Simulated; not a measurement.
**CsCl (SMILES [Cl][Cs]), step by step**

Aim: a series of 36 runs (HF/3-21G, UHF/3-21G, PBE/def2-SVP, UPBE/def2-SVP, r2SCAN/def2-TZVP, U-r2SCAN/def2-TZVP, wB97X-V/def2-TZVP, U-wB97X-V/def2-TZVP, and more) of ClCs. 

Program for the calculation: unnamed code.

**Experimental background.**

The equilibrium Cs–Cl distance is 2.9063 Å by microwave spectroscopy, a compiled value [2]; another compilation gives 2.91 Å [1], which is the same length to fewer decimals. Two compiled bond energies refer to the diatomic molecule: 435 kJ/mol [4], an older figure that later values slightly exceed, and 105 kcal/mol [5], which is about 4 kJ/mol higher. Separation into the ions Cs⁺ and Cl⁻ takes 4.870 eV, a compiled experimental De [3]. This is a different quantity from the energy needed to form neutral atoms, and it is larger by about 0.3 eV, because ionizing caesium costs more than chlorine returns on taking up the electron. The equilibrium distance and De both refer to the potential minimum and can be set directly beside a static calculation, whereas a dissociation energy counted from the vibrational ground state is smaller by the zero-point energy, roughly 0.01 eV.

The compiled electric dipole moments are 10.36 D [1], 10.42 D [7] and 10.5 D [6]. The last is an old value, slightly above the modern one of about 10.4 D. For the quadrupole coupling of the ³⁵Cl nucleus, a magnitude of 3 MHz is compiled [8]; this is a rough, old figure, and later measurements give a smaller coupling, so it indicates only that the coupling is weak and is no test of a calculated field gradient.

Sources

[1] a printed reference work, on dipole moments and bond data of small molecules
[2] a printed reference work, on bond lengths and angles of gas-phase inorganic molecules
[3] a printed reference work, on ionic bond model for alkali halide molecules
[4] a printed reference work, on melting points, boiling points and bond dissociation energies
[5] a printed reference work, on polar covalence and bond energies of gaseous halides
[6] a printed reference work, on ionic character and dipole moments of diatomics
[7] a printed reference work, on bond lengths and dipole moments of small molecules
[8] a printed reference work, on nuclear quadrupole coupling in diatomic halides

The runs below aren't set against these values.

## (1) The molecule

CsCl: 2 atoms, total charge 0, spin state singlet. As SMILES, `[Cl][Cs]`. The bond length is the measured one. The run starts from this shape.

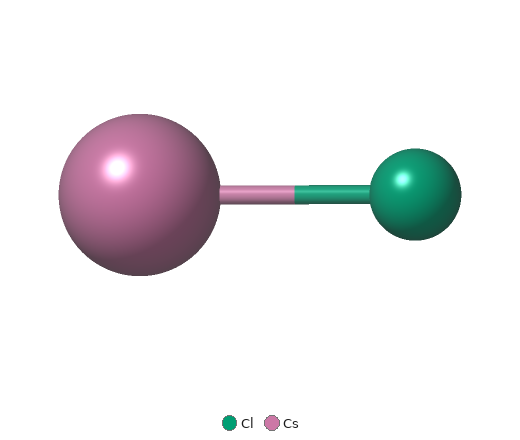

Viewed from a chosen angle; chlorine teal, caesium pink.

## (2) A structure relaxation at HF/3-21G (run 1)

molecule.yaml reads:

```yaml
crystal:
  periodic: [false, false, false]
  atoms:
    - {symbol: Cl, position_ang: [0.000000, 0.000000, 0.000000]}
    - {symbol: Cs, position_ang: [0.000000, 0.000000, 2.906272]}
basis:
  gaussian:
    orbitals: 3-21G.json
hamiltonian:
  xc: hf
relax:
  f_tol: 0.002
output: {orbitals: {seedname: orbitals}}
```

The basis set 3-21G is read from a file made from the Basis Set Exchange's data (not shown).

On the command line:

```
$ dft run molecule.yaml --threads 1 --pin off --max-ram 3480MiB --events-out events.jsonl --progress --plain --runs-dir runs
```

Output:

```text
Warning: RAYON_NUM_THREADS=1 ignored (pool sized by the plan → 1); use --threads N
The last accepted step is kept in runs//last_step.txt (removed where the run ends without a failure and the disk answers)
[... 43 lines left out ...]
Total energy: -217362.68386895 eV, -7987.9312984653 hartree
[... 2 lines left out ...]
Dipole moment:    -0.000000    -0.000000     3.018840 e Å
```

Run time: 3.6 s. Hardware: 1 thread of Intel Xeon Platinum 8488C (Sapphire Rapids), shared host; peak memory 0.14 GiB.

The path in brief:

```
step  energy from the first frame kept (eV)  largest force (eV/Å)
   1                                 0.0000                1.3742
   2                                -0.1491                0.2284
   3                                -0.1551                0.0747
   4                                -0.1559                0.0050
   5                                -0.1559                0.0001
```

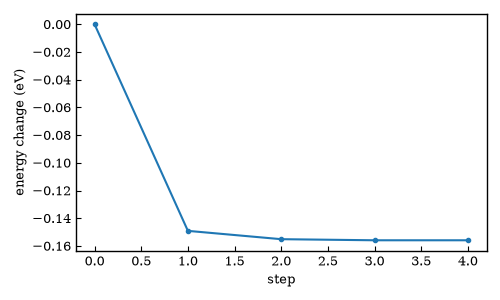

Energy along the run.

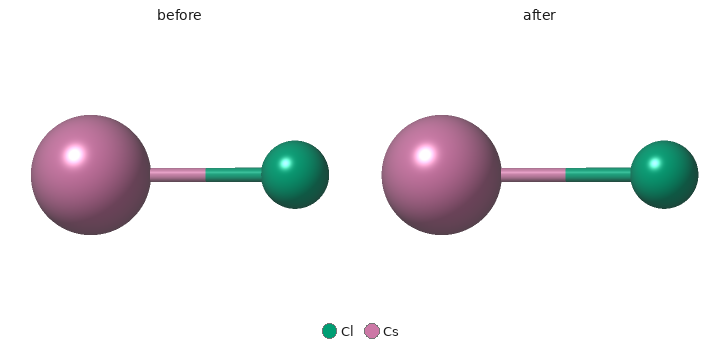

Before and after, at one scale.

After the run. Bond lengths: Cl1–Cs2 3.169 Å.

## (3) The harmonic vibrations at HF/3-21G (run 2)

in.yaml reads:

```yaml
crystal:
  periodic: [false, false, false]
  atoms:
    - {symbol: Cl, position_ang: [-0.000000, 0.000000, -0.131315]}
    - {symbol: Cs, position_ang: [0.000000, -0.000000, 3.037587]}
basis:
  gaussian:
    orbitals: 3-21G.json
hamiltonian:
  xc: hf
phonons:
  temperatures:
    t_min: 298.15
    t_max: 298.15
    t_step: 1
```

The basis set 3-21G is read from a file made from the Basis Set Exchange's data (not shown).

On the command line:

```
$ dft run in.yaml --threads 1 --pin off --max-ram 3480MiB --events-out events.jsonl --progress --plain --runs-dir runs
```

Output:

```text
Warning: RAYON_NUM_THREADS=1 ignored (pool sized by the plan → 1); use --threads N
[... 75 lines left out ...]
Total energy: -217362.68386608 eV, -7987.9312983597 hartree
[... 2 lines left out ...]
Dipole moment:    -0.000000     0.000000     3.018841 e Å
Vibrations: 180.55 cm⁻¹, zero-point energy 0.011193 eV
```

Run time: 5.7 s. Hardware: 1 thread of Intel Xeon Platinum 8488C (Sapphire Rapids), shared host; peak memory 0.14 GiB.

Runs 3 to 26 aren't shown in full; the table further down has their settings and results.

## (4) The doublet cation: a single-point energy at UPBE-D3(BJ)/def2-TZVP (core potential) (run 27)

in.yaml reads:

```yaml
basis:
  gaussian: {orbitals: def2-TZVP}
crystal:
  periodic: [false, false, false]
  atoms:
    - symbol: Cl
      position_ang: [-0.000000, -0.000000, -0.010534]
    - symbol: Cs
      position_ang: [0.000000, 0.000000, 2.916806]
total_charge: 1
magnetization: {spin_polarized: true, initial_magnetization: 1}
hamiltonian: {xc: {name: PBE}, dispersion: d3bj}
```

On the command line:

```
$ dft run in.yaml --threads 1 --pin off --max-ram 3480MiB --events-out events.jsonl --progress --plain --runs-dir runs
```

Output:

```text
Warning: RAYON_NUM_THREADS=1 ignored (pool sized by the plan → 1); use --threads N
Functional definition: PBE
  name "PBE"
  parameter kappa = 0.804
  parameter beta = 0.06672455060314922
  exchange = pbe_x(kappa = kappa, mu = beta*pi^2/3)
  correlation = pbe_c(beta = beta)
574 factors; their error is unknown
mean field evaluation 1: about -13043.0422 eV, gradient 4.7e1 eV
mean field evaluation 2: about -12861.7975 eV, gradient 1.0e2 eV
mean field evaluation 4: about -13059.8774 eV, gradient 6.7e0 eV
mean field evaluation 8: about -13060.1234 eV, gradient 3.0e-2 eV
mean field evaluation 16: about -13060.1184 eV, gradient 6.4e-1 eV
mean field evaluation 32: about -13060.1205 eV, gradient 1.7e-1 eV
mean field evaluation 64: about -13060.1108 eV, gradient 1.8e-6 eV
mean field -13060.12300107 eV, -479.9506678201 hartree, gradient 9.0e-6 eV, S^2 0.752898; 9 other end points of the search recorded, 0 dependent functions left out
reference -13060.12304178 eV, -479.9506693161 hartree; 13, 12 occupied and 53, 54 virtual orbitals, 574 factors
Total energy: -13060.14501904 eV, -479.9514769654 hartree
```

Wall time 10 s (1 thread of Intel Xeon Platinum 8488C (Sapphire Rapids), shared host); peak memory 0.18 GiB.

Runs 28 to 35 aren't shown in full; the table further down has their settings and results.

## (5) The doublet cation: a geometry optimisation at USVWN5/def2-TZVP (core potential) (run 36)

run.yaml reads:

```yaml
basis:
  gaussian:
    orbitals: def2-TZVP
crystal:
  periodic: [false, false, false]
  atoms:
    - {symbol: Cl, position_ang: [-0.000000, 0.000000, 0.016416]}
    - {symbol: Cs, position_ang: [0.000000, -0.000000, 2.889856]}
hamiltonian:
  xc: {name: SVWN5}
relax: {}
total_charge: 1
magnetization:
  spin_polarized: true
  initial_magnetization: 1
```

On the command line:

```
$ dft run run.yaml --threads 1 --pin off --max-ram 3480MiB --events-out events.jsonl --progress --plain --runs-dir runs
```

Output:

```text
Warning: RAYON_NUM_THREADS=1 ignored (pool sized by the plan → 1); use --threads N
[... 5 lines left out ...]
574 factors; their error is unknown
[... 19 lines left out ...]
574 factors; their error is unknown
[... 5 lines left out ...]
574 factors; their error is unknown
[... 6 lines left out ...]
574 factors; their error is unknown
[... 5 lines left out ...]
574 factors; their error is unknown
[... 5 lines left out ...]
574 factors; their error is unknown
[... 4 lines left out ...]
574 factors; their error is unknown
[... 5 lines left out ...]
Total energy: -13022.78886198 eV, -478.5786635145 hartree
[... 2 lines left out ...]
Dipole moment:    -0.000000     0.000000     0.620126 e Å
```

Run time: 16 s. Hardware: 1 thread of Intel Xeon Platinum 8488C (Sapphire Rapids), shared host; peak memory 0.18 GiB.

The path in brief:

```
step  energy from the first frame kept (eV)  largest force (eV/Å)
   1                                 0.0000                0.5134
   2                                -0.0362                0.7186
   3                                -0.1355                0.8136
   4                                -0.2599                0.1487
   5                                -0.2671                0.0745
   6                                -0.2700                0.0170
   7                                -0.2702                0.0004
```

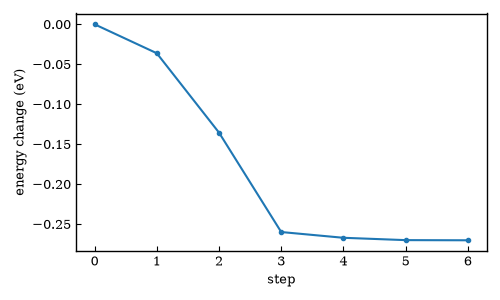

Energy along the run.

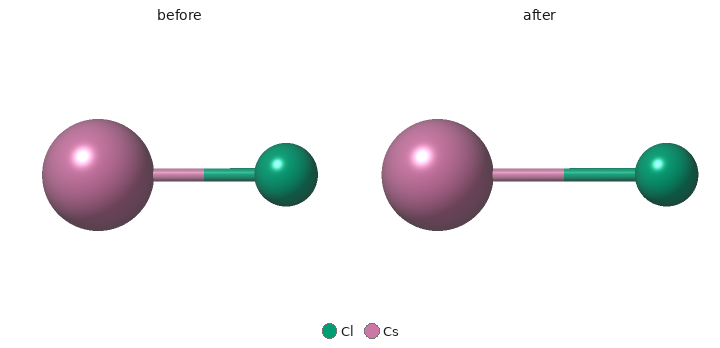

Before and after, at one scale.

After the run. Bond lengths: Cl1–Cs2 3.500 Å.

## (6) Overview of the runs

```
run                                   level         task  walk f tol  partner   energy (Eh)  wall time
  1                                HF/3-21G     optimise       0.002     base  -7987.931298      3.6 s
  2                                HF/3-21G  frequencies           –     base  -7987.931298      5.7 s
  3                               UHF/3-21G       energy           –   cation  -7987.688916      2.2 s
  4                               UHF/3-21G     optimise           –   cation  -7987.699780      9.6 s
  5           PBE/def2-SVP (core potential)     optimise       0.002     base   -480.102333      3.3 s
  6           PBE/def2-SVP (core potential)  frequencies           –     base   -480.102333      6.3 s
  7          UPBE/def2-SVP (core potential)       energy           –   cation   -479.794298      8.4 s
  8          UPBE/def2-SVP (core potential)     optimise           –   cation   -479.808161       20 s
  9       r2SCAN/def2-TZVP (core potential)     optimise       0.002     base   -480.430748      9.3 s
 10       r2SCAN/def2-TZVP (core potential)  frequencies           –     base   -480.430748       15 s
 11     U-r2SCAN/def2-TZVP (core potential)       energy           –   cation   -480.116906       29 s
 12     U-r2SCAN/def2-TZVP (core potential)     optimise           –   cation   -480.130909       77 s
 13      wB97X-V/def2-TZVP (core potential)     optimise       0.002     base   -480.369980       20 s
 14      wB97X-V/def2-TZVP (core potential)  frequencies           –     base   -480.369980       36 s
 15    U-wB97X-V/def2-TZVP (core potential)       energy           –   cation   -480.058982       39 s
 16    U-wB97X-V/def2-TZVP (core potential)     optimise           –   cation   -480.072789    2.1 min
 17     B3LYP-D4/def2-TZVP (core potential)     optimise       0.002     base   -480.474498      6.6 s
 18     B3LYP-D4/def2-TZVP (core potential)  frequencies           –     base   -480.474498      9.9 s
 19    UB3LYP-D4/def2-TZVP (core potential)       energy           –   cation   -480.160690       12 s
 20    UB3LYP-D4/def2-TZVP (core potential)     optimise           –   cation   -480.175866       41 s
 21      CCSD(T)/def2-TZVP (core potential)     optimise       0.002     base   -479.779854       45 s
 22      CCSD(T)/def2-TZVP (core potential)  frequencies           –     base   -479.779854      2 min
 23     UCCSD(T)/def2-TZVP (core potential)       energy           –   cation   -479.479810      7.8 s
 24     UCCSD(T)/def2-TZVP (core potential)     optimise           –   cation   -479.494149    2.7 min
 25   PBE-D3(BJ)/def2-TZVP (core potential)     optimise       0.002     base   -480.267377      4.2 s
 26   PBE-D3(BJ)/def2-TZVP (core potential)  frequencies           –     base   -480.267377      8.7 s
 27  UPBE-D3(BJ)/def2-TZVP (core potential)       energy           –   cation   -479.951477       10 s
 28  UPBE-D3(BJ)/def2-TZVP (core potential)     optimise           –   cation   -479.965451       30 s
 29     wB97M-V/def2-TZVPD (core potential)     optimise       0.002     base   -480.360603       26 s
 30     wB97M-V/def2-TZVPD (core potential)  frequencies           –     base   -480.360603       39 s
 31   U-wB97M-V/def2-TZVPD (core potential)       energy           –   cation   -480.047902       45 s
 32   U-wB97M-V/def2-TZVPD (core potential)     optimise           –   cation   -480.060581    2.7 min
 33        SVWN5/def2-TZVP (core potential)     optimise       0.002     base   -478.897388      3.3 s
 34        SVWN5/def2-TZVP (core potential)  frequencies           –     base   -478.897388      6.6 s
 35       USVWN5/def2-TZVP (core potential)       energy           –   cation   -478.568734      2.9 s
 36       USVWN5/def2-TZVP (core potential)     optimise           –   cation   -478.578664       16 s
```

## (7) Summary of results

| quantity | value |
| --- | --- |
| doublet cation, run 36: total energy at the end | -478.57866 Eh |
| doublet cation, run 36: bond length | 3.500 Å |
| doublet cation, run 36: ⟨S²⟩ | 0.752 |
| vertical ionisation energy (to the doublet cation), HF/3-21G | 6.596 eV |
| vertical ionisation energy (to the doublet cation), r2SCAN/def2-TZVP | 8.540 eV |
| vertical ionisation energy (to the doublet cation), CCSD(T)/def2-TZVP | 8.165 eV |
| vertical ionisation energy (to the doublet cation), PBE-D3(BJ)/def2-TZVP | 8.596 eV |
| vertical ionisation energy (to the doublet cation), SVWN5/def2-TZVP | 8.943 eV |
| adiabatic ionisation energy (to the doublet cation, no zero-point term), HF/3-21G | 6.300 eV |
| adiabatic ionisation energy (to the doublet cation, no zero-point term), CCSD(T)/def2-TZVP | 7.774 eV |
| adiabatic ionisation energy (to the doublet cation, no zero-point term), wB97M-V/def2-TZVPD | 8.164 eV |

**Reading.** At HF/3-21G: removing an electron at fixed nuclei costs 6.60 eV (636 kJ/mol). At r2SCAN/def2-TZVP: the vertical ionisation energy comes to 8.54 eV (824 kJ/mol). At CCSD(T)/def2-TZVP: the vertical ionisation energy comes to 8.16 eV (788 kJ/mol). At PBE-D3(BJ)/def2-TZVP: the vertical ionisation energy comes to 8.60 eV (829 kJ/mol). At SVWN5/def2-TZVP: the vertical ionisation energy comes to 8.94 eV (863 kJ/mol). At HF/3-21G: the adiabatic ionisation energy (to the doublet cation, no zero-point term) is 6.30 eV (608 kJ/mol). Totals of different functionals can't be ranked against each other. Some runs of one species differ in core potentials or relativity; totals across that change don't compare. In runs 1, 2, 3, 4 relativity is left out where basis or elements ask for it. All runs together took 19 min, the longest 2.7 min.
